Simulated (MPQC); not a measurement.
# AsH3 (arsine) at PBE0-1/3/6-311G(d) (Cartesian functions)

What is the vertical ionisation energy of AsH3 (arsine) at PBE0-1/3/6-311G* (Cartesian functions)? 

The results are computed with MPQC 2.3.1.

5 further runs of the same task are left out: 2 that didn't finish, 3 set aside as unsound or not needed.

**What is known from experiment.**

The values below, all compiled in reference works, refer to gaseous AsH₃ unless AsD₃ is named. The equilibrium As–H distance from microwave and infrared spectroscopy is 1.511 Å, with an equilibrium H–As–H angle of 92.1° [7]; this geometry is the direct counterpart of an optimised structure. Other compiled distances are 152 pm [6] and 1.5192 ± 0.002 Å, the latter being the lower end of a reported range [5]. Other values for the angle are 91.8° [8] and 91.6° [9]. A rotational constant of 3.723 cm⁻¹ is also listed [15], but it is an old value and lies below the usual B₀, near 3.75 cm⁻¹. The dipole moment is given as 0.22 D [13], which agrees with the usual value, and as 0.20 D [14], which is slightly low. The ⁷⁵As quadrupole coupling constant e²Qq is −160.1 ± 0.4 MHz in AsH₃ and −165.9 ± 0.4 MHz in AsD₃ [13]. Both are old values, and later work on AsH₃ gives a magnitude larger by roughly 2 to 3 MHz, well outside the quoted uncertainty.

The fundamentals of AsH₃ are listed as ν₁ = 2116, ν₂ = 905, ν₃ = 2123 and ν₄ = 1003 cm⁻¹ [13]. A second set, from infrared and Raman spectra of the gas, has ν₁ = 2122, ν₂ = 906 and ν₄ = 1005 cm⁻¹ [12]. For ν₁ the lower value is the closer to modern work, while both values of ν₄ are a few cm⁻¹ too high. For AsD₃ the fundamentals are ν₁ = 1523, ν₂ = 660, ν₃ = 1529 and ν₄ = 714 cm⁻¹ [13]. Anharmonicity matters most for the stretches: harmonic frequencies should lie above the observed ones by roughly 90 cm⁻¹ in AsH₃ and by about half as much in AsD₃. Ultraviolet photoelectron spectroscopy gives two sets of energies for ionisation from the 2a₁ orbital, which leaves the ion in its ²A₁ state. The adiabatic values are 9.89 ± 0.01 and 10.06 ± 0.03 eV, and the vertical ones 10.51 ± 0.01 and 10.58 ± 0.02 eV [11]. The adiabatic pair thus differs by 0.17 eV, far more than the stated uncertainties. For the ²E ion state the adiabatic and vertical energies are 11.9 ± 0.1 and 12.9 ± 0.1 eV [11]. The ultraviolet absorption of the neutral molecule has a maximum at 183 nm [10]. The enthalpy of formation from the elements at 298 K is 15.88 kcal/mol [1], also given as 15.9 kcal/mol [2]; at 0 K it is 17.70 kcal/mol [3]. The standard molar entropy at 298.15 K is 222.78 J/(mol K) [4]. The dissociation energy of the H₂As–H bond is listed as 319.2 kJ/mol [10], which is best read as a bond enthalpy near room temperature. A static well depth would be higher by roughly 20 kJ/mol, mainly because zero-point energy is lost when the bond breaks.

Sources

[1] a printed reference work, on standard thermochemical properties of inorganic compounds
[2] a printed reference work, on standard thermodynamic properties of elements and inorganic compounds
[3] a printed reference work, on standard thermochemical data for arsenic and barium compounds
[4] a printed reference work, on thermodynamic functions of common elements and compounds
[5] a printed reference work, on bonding and structure of organoarsenic and organoantimony compounds
[6] a printed reference work, on bonding and hybridisation in main-group hydrides
[7] a printed reference work, on gas-phase structures of small inorganic molecules
[8] a printed reference work, on bond lengths and angles of gas-phase molecules
[9] a printed reference work, on XH stretching frequencies of simple hydrides
[10] a printed reference work, on structure and properties of AH3 type molecules
[11] a printed reference work, on ultraviolet photoelectron ionization energies of small molecules
[12] a printed reference work, on spectroscopy and analysis of organoarsenic and related compounds
[13] a printed reference work, on properties of arsenic, antimony and bismuth trihydrides
[14] a printed reference work, on dipole moments and liquid properties of inorganic substances
[15] a printed reference work, on rotational constants and geometries of four-atomic molecules

The runs below aren't set against these values.

### 1 Starting point

AsH3 has 4 atoms, charge 0, and is taken as a singlet. SMILES: `[AsH3]`. The shape is that of a PBE0-D4/def2-TZVP optimisation.

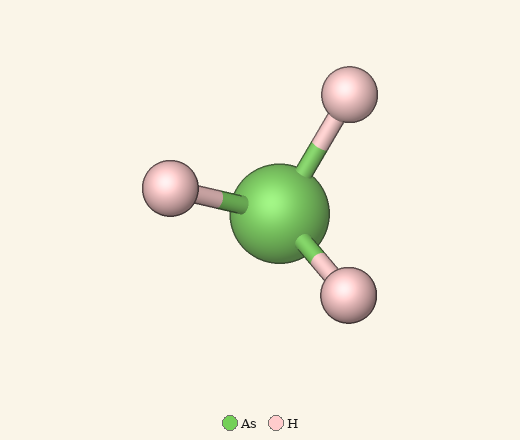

The structure, seen from a chosen angle (arsenic green, hydrogen pink).

### 2 Energy and gradient at PBE0-1/3/6-311G(d) (Cartesian functions)

Contents of run.in:

```
% AsH3
molecule<Molecule>: (
  symmetry = c1
  unit = bohr
  { atoms geometry } = {
    As [ -0.40780290 0.92143046 -0.65384524 ]
    H  [ 0.66121517 1.19109438 2.00197586 ]
    H  [ -2.01822750 -1.33320178 0.11546227 ]
    H  [ 1.76481523 -0.77951203 -1.46359288 ]
  }
)
basis<GaussianBasisSet>: (
  name = "6-311G*"
  molecule = $:molecule
  puream = no
)
mpqc: (
  checkpoint = no
  savestate = no
  restart = no
  do_energy = yes
  do_gradient = yes
  optimize = no
  mole<CLKS>: (
    molecule = $:molecule
    basis = $:basis
    total_charge = 0
    memory = 1000000000
    print_evals = yes
    maxiter = 100
    functional<SumDenFunctional>: (
      a0 = 0.3333333333
      coefs = [ 0.6666666667 1 ]
      funcs: [ <PBEXFunctional>: () <PBECFunctional>: () ]
    )
    integrator<RadialAngularIntegrator>: ( grid = coarse )
    guess_wavefunction<ExtendedHuckelWfn>: (
      molecule = $:molecule
      total_charge = 0
      multiplicity = 1
      basis<GaussianBasisSet>: (
        name = "STO-3G"
        molecule = $:molecule
      )
    )
  )
)
```

Run with:

```
$ mpqc run.in > run.out
```

Output:

```text
MPQC: Massively Parallel Quantum Chemistry
[...]
  CLSCF::init: total charge = 0
[...]
  nbasis = 56
[...]
  WARNING: BeckeIntegrationWeight usually uses the atomic maximum
           probability radius, however this is not available for
[...]
  Integrated electron density error = 0.000043576054
  iter     1 energy = -2224.4483693556 delta = 3.00511e-01
[...]
  Integrated electron density error = 0.000037291479
  iter    10 energy = -2237.3654148185 delta = 7.20176e-07
  Integrated electron density error = 0.000037291552
  iter    11 energy = -2237.3654148185 delta = 1.40327e-07
  Integrated electron density error = 0.000037291535
  iter    12 energy = -2237.3654148185 delta = 1.50910e-08
[...]
  LUMO is    19   A =   0.032501
  total scf energy = -2237.3654148185
[...]
  Integrated electron density error = 0.000037290066
  Total Gradient:
[...]
Value of the MolecularEnergy: -2237.3654148185
  Gradient of the MolecularEnergy:
      1    0.0003674002
      2   -0.0005594665
      3    0.0004407757
      4   -0.0001773957
      5    0.0001039407
      6   -0.0002496487
      7    0.0000084371
      8    0.0002651542
      9   -0.0001456477
     10   -0.0001984416
     11    0.0001903717
     12   -0.0000454793
[...]
        symmetry = c1
[...]
```

Run time: 6 s. Hardware: 1 thread of Arm Neoverse V1, shared host.

### 3 The doublet cation, same level

Contents of run.in:

```
molecule<Molecule>: (
    symmetry = c1
    unit = bohr
    { atoms geometry } = {
        As [ -0.40780290 0.92143046 -0.65384524 ]
        H  [ 0.66121517 1.19109438 2.00197586 ]
        H  [ -2.01822750 -1.33320178 0.11546227 ]
        H  [ 1.76481523 -0.77951203 -1.46359288 ]
    }
)
basis<GaussianBasisSet>: (
    name = "6-311G*"
    molecule = $:molecule
    puream = no
)
mpqc: (
    checkpoint = no
    savestate = no
    restart = no
    do_energy = yes
    do_gradient = yes
    optimize = no
    mole<UKS>: (
        molecule = $:molecule
        basis = $:basis
        total_charge = 1
        multiplicity = 2
        memory = 1000000000
        print_evals = yes
        maxiter = 100
        functional<SumDenFunctional>: (
            a0 = 0.3333333333
            coefs = [ 0.6666666667 1 ]
            funcs: [ <PBEXFunctional>: () <PBECFunctional>: () ]
        )
        integrator<RadialAngularIntegrator>: ( grid = coarse )
        guess_wavefunction<ExtendedHuckelWfn>: (
            molecule = $:molecule
            total_charge = 1
            multiplicity = 2
            basis<GaussianBasisSet>: (
                name = "STO-3G"
                molecule = $:molecule
            )
        )
    )
)
```

Run with:

```
$ mpqc run.in > run.out
```

Output:

```text
MPQC: Massively Parallel Quantum Chemistry
[...]
  USCF::init: total charge = 1
[...]
  WARNING: BeckeIntegrationWeight usually uses the atomic maximum
           probability radius, however this is not available for
[...]
  Integrated electron density error = 0.000049492566
  iter     1 energy = -2144.1981169764 delta = 2.94789e-01
[...]
  Integrated electron density error = 0.000030820319
  iter    55 energy = -2236.9821683469 delta = 1.33746e-08
  Integrated electron density error = 0.000030820326
  iter    56 energy = -2236.9821683469 delta = 1.24387e-08
  Integrated electron density error = 0.000030820335
  iter    57 energy = -2236.9821683469 delta = 1.96036e-08
[...]
  <S^2>      = 0.751757
  total scf energy = -2236.9821683469
[...]
  Integrated electron density error = 0.000030819871
  Total Gradient:
[...]
Value of the MolecularEnergy: -2236.9821683469
  Gradient of the MolecularEnergy:
      1   -0.0208234510
      2    0.0473261928
      3   -0.0335364108
      4    0.0042988735
      5   -0.0232598943
      6    0.0022564763
      7    0.0177121666
      8   -0.0106259640
      9    0.0116803938
     10   -0.0011875891
     11   -0.0134403344
     12    0.0195995407
[...]
        symmetry = c1
[...]
        nbasis = 56
[...]
      nalpha = 18
      nbeta = 17
[...]
```

Run time: 33 s. Hardware: 1 thread of Arm Neoverse V1, shared host; peak memory 0.51 GiB.

### 4 Summary of results

At PBE0-1/3/6-311G* (Cartesian functions):

```
                                          quantity           value
                        singlet AsH3: total energy  -2237.36541 Eh
                         singlet AsH3: HOMO energy        -8.22 eV
                         singlet AsH3: LUMO energy         0.88 eV
                       singlet AsH3: HOMO–LUMO gap         9.10 eV
            singlet AsH3: largest force on an atom      0.041 eV/Å
                      doublet cation: total energy  -2236.98217 Eh
                              doublet cation: ⟨S²⟩           0.752
          doublet cation: largest force on an atom      3.169 eV/Å
vertical ionisation energy (to the doublet cation)       10.429 eV
```

In words: Removing an electron at fixed nuclei costs 10.43 eV (240 kcal/mol). The negative HOMO energy of the first species, 8.22 eV, lies 2.21 eV below that difference.
